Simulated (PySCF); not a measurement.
# AsF3 (arsenic trifluoride) at CCSD(T)/cc-pVDZ

What is the energy change on altering one bond length of AsF3 (arsenic trifluoride) at CCSD(T)/cc-pVDZ? Input form: a Python script.

Program for the calculation: PySCF 2.14.0.

3 further runs of the same task are left out: 3 set aside as unsound or not needed.

**What is known from experiment.**

Arsenic trifluoride is a pyramidal molecule of C₃ᵥ symmetry. The values below are for the gas and are taken from reference works.

The As–F bond length is given as 1.706 Å [8], as 1.710 Å from electron diffraction and microwave work [7], and, in an older value, as 1.712 ± 0.005 Å [9]. The F–As–F angle is given as 95.8° [5], 95.9°, again from electron diffraction and microwave work [7], and 96.2° [6]. These values span 0.006 Å and 0.4°. A rotational constant of 0.1961011 cm⁻¹ is listed [10]; its size matches B, for rotation about an axis perpendicular to the threefold axis. Arsenic and fluorine each have a single stable isotope, so it refers to one isotopologue.

The vibrational frequencies are 738.5 cm⁻¹ for the symmetric stretch ν₁ (A₁), 336.8 cm⁻¹ for the symmetric bend ν₂ (A₁), 698.8 cm⁻¹ for the degenerate stretch ν₃ (E) and 262.0 cm⁻¹ for the degenerate bend ν₄ (E) [4]. Anharmonicity places observed stretching fundamentals below the harmonic frequencies, here by roughly 1%, which is far more than the last quoted digit.

The electric dipole moment is 2.59 ± 0.05 D [3]. In the ultraviolet photoelectron spectrum the first band, assigned to ionisation from an a₁ orbital, has a vertical energy of 13.00 eV [11].

The enthalpy of formation of the gas from the elements is −187.80 kcal/mol at 298 K and −186.82 kcal/mol at 0 K [2]. An older compilation gives −218.3 kcal/mol at 25 °C [1]; this is about 30 kcal/mol more negative than the usual value, near −188 kcal/mol, and is doubtful. Zero-point energy is greater in the molecule than in the elements from which it forms, so a static reaction energy should be more negative than the 0 K enthalpy, by roughly 2 kcal/mol.

Sources

[1] a printed reference work, on standard heats of formation of inorganic compounds
[2] a printed reference work, on standard thermochemical data for arsenic and barium compounds
[3] a printed reference work, on gas-phase electric dipole moments of inorganic molecules
[4] a printed reference work, on vibrational frequencies of pyramidal inorganic molecules and ions
[5] a printed reference work, on bond angles and electron pair repulsion in molecules
[6] a printed reference work, on shapes of AB3 molecules and bond angles
[7] a printed reference work, on gas-phase structures of small inorganic molecules
[8] a printed reference work, on bond lengths and angles of gas-phase molecules
[9] a printed reference work, on bonding and structure of organoarsenic and organoantimony compounds
[10] a printed reference work, on rotational constants and geometries of four-atomic molecules
[11] a printed reference work, on ultraviolet photoelectron ionization energies of small molecules

This is context; the session makes no direct comparison.

## (1) The system as given

The species is AsF3 (4 atoms), meant as a singlet with charge 0. SMILES: `F[As](F)F`. Geometry: relaxed at PBE0-D4/def2-TZVP.

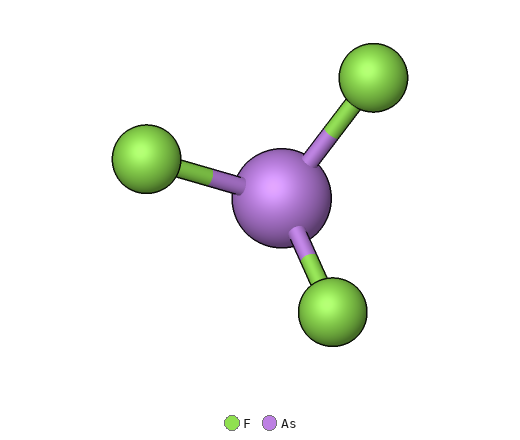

Viewed from a chosen angle; fluorine green, arsenic purple.

## (2) A single-point energy at CCSD(T)/cc-pVDZ

calc.py reads:

```python
from pyscf import gto, cc

mol = gto.Mole()
mol.atom = [
    ('F', (-0.445870, 0.395590, 1.362650)),
    ('As', (-0.461950, -0.457240, -0.125630)),
    ('F', (1.203970, -0.865930, -0.112740)),
    ('F', (-0.296160, 0.927580, -1.124280)),
]
mol.verbose = 4
mol.max_memory = 1860
mol.basis = 'cc-pvdz'
mol.build()

myscf = mol.RHF()
myscf.conv_tol = 1e-10
myscf.kernel()
if not myscf.converged:
    myscf = myscf.newton().run(myscf.mo_coeff, myscf.mo_occ)

mycc = cc.CCSD(myscf, frozen=12)
mycc.kernel()
e_t = mycc.ccsd_t()
etot = mycc.e_tot + e_t
print('E(%s) = %.9f' % ('CCSD(T)', etot))
```

Started as:

```sh
$ OMP_NUM_THREADS=1 python calc.py
```

Log:

```text
PySCF version 2.14.0

[INPUT] num. atoms = 4
[INPUT] num. electrons = 60
[INPUT] charge = 0
[INPUT] spin (= nelec alpha-beta = 2S) = 0
[INPUT] symmetry False subgroup None
[INPUT] Mole.unit = angstrom
[INPUT] Symbol           X                Y                Z      unit          X                Y                Z       unit  Magmom
[INPUT]  1 F     -0.445870000000   0.395590000000   1.362650000000 AA   -0.842572187160   0.747556757617   2.575035303639 Bohr   0.0
[INPUT]  2 As    -0.461950000000  -0.457240000000  -0.125630000000 AA   -0.872958983243  -0.864058373196  -0.237406293029 Bohr   0.0
[INPUT]  3 F      1.203970000000  -0.865930000000  -0.112740000000 AA    2.275173562193  -1.636370543045  -0.213047723283 Bohr   0.0
[INPUT]  4 F     -0.296160000000   0.927580000000  -1.124280000000 AA   -0.559661289051   1.752872158624  -2.124581287326 Bohr   0.0

[... 46 lines left out ...]
converged SCF energy = -2532.55438294839
[... 12 lines left out ...]
Init t2, MP2 energy = -2533.23932969691  E_corr(MP2) -0.684946748523579
[... 12 lines left out ...]
CCSD converged
[... 2 lines left out ...]
E(CCSD(T)) = -2533.260743937
```

Wall time 11 s (1 thread of Intel Xeon Platinum 8488C (Sapphire Rapids), shared host); peak memory 0.26 GiB.

## (3) The distorted shape, same level

input.py reads:

```python
from pyscf import gto, cc

mol = gto.M(
    atom='''
F     -0.443458     0.523517     1.585896
As    -0.461950    -0.457240    -0.125630
F      1.203970    -0.865930    -0.112740
F     -0.296160     0.927580    -1.124280
''',
    basis='cc-pvdz',
    max_memory=1860,
    charge=0,
    verbose=3,
    spin=0,
)

mf = mol.RHF()
mf.conv_tol = 1e-10
mf.kernel()
if not mf.converged:
    mf = mf.newton().run(mf.mo_coeff, mf.mo_occ)

mycc = cc.CCSD(mf, frozen=12)
mycc.kernel()
e_t = mycc.ccsd_t()
etot = mycc.e_tot + e_t
print('E(%s) = %.9f' % ('CCSD(T)', etot))
```

Started as:

```sh
$ OMP_NUM_THREADS=1 python input.py
```

Log:

```text
converged SCF energy = -2532.52692440587
E(CCSD) = -2533.226487129414  E_corr = -0.6995627235408968
CCSD(T) correction = -0.0154872182885915
E(CCSD(T)) = -2533.241974348
```

Run time: 8.7 s. Hardware: 1 thread of Intel Xeon Platinum 8488C (Sapphire Rapids), shared host; peak memory 0.26 GiB.

## (4) Summary of results

At CCSD(T)/cc-pVDZ, 12 core orbitals frozen:

```
                                                          quantity           value
                                         first shape: total energy  -2533.26074 Eh
                 first shape: dipole moment (Hartree–Fock density)          3.03 D
                  first shape: HOMO energy (Hartree–Fock orbitals)       -13.20 eV
                  first shape: LUMO energy (Hartree–Fock orbitals)         2.85 eV
                first shape: HOMO–LUMO gap (Hartree–Fock orbitals)        16.05 eV
         first shape: correlation energy (12 core orbitals frozen)      -706.4 mEh
                                       first shape: (T) correction      -13.96 mEh
                                        first shape: T1 diagnostic           0.013
                                     distorted shape: total energy  -2533.24197 Eh
             distorted shape: dipole moment (Hartree–Fock density)          3.96 D
              distorted shape: HOMO energy (Hartree–Fock orbitals)       -13.53 eV
              distorted shape: LUMO energy (Hartree–Fock orbitals)         1.65 eV
            distorted shape: HOMO–LUMO gap (Hartree–Fock orbitals)        15.18 eV
     distorted shape: correlation energy (12 core orbitals frozen)      -715.0 mEh
                                   distorted shape: (T) correction      -15.49 mEh
                                    distorted shape: T1 diagnostic           0.015
energy change with the F1–As2 bond stretched from 1.715 to 1.973 Å        0.511 eV
```

What this shows: With the F1–As2 bond stretched from 1.715 to 1.973 Å the energy rises by 0.51 eV (49.3 kJ/mol). The first shape isn't relaxed at this level, so the change isn't measured from a minimum. The triples (first shape) make up 2.0 % of the correlation energy. Mulliken charges (distorted shape) of the mean-field density run from -0.54 on F1 to +1.45 on As2; they depend strongly on the basis. The triples (distorted shape) make up 2.2 % of the correlation energy.
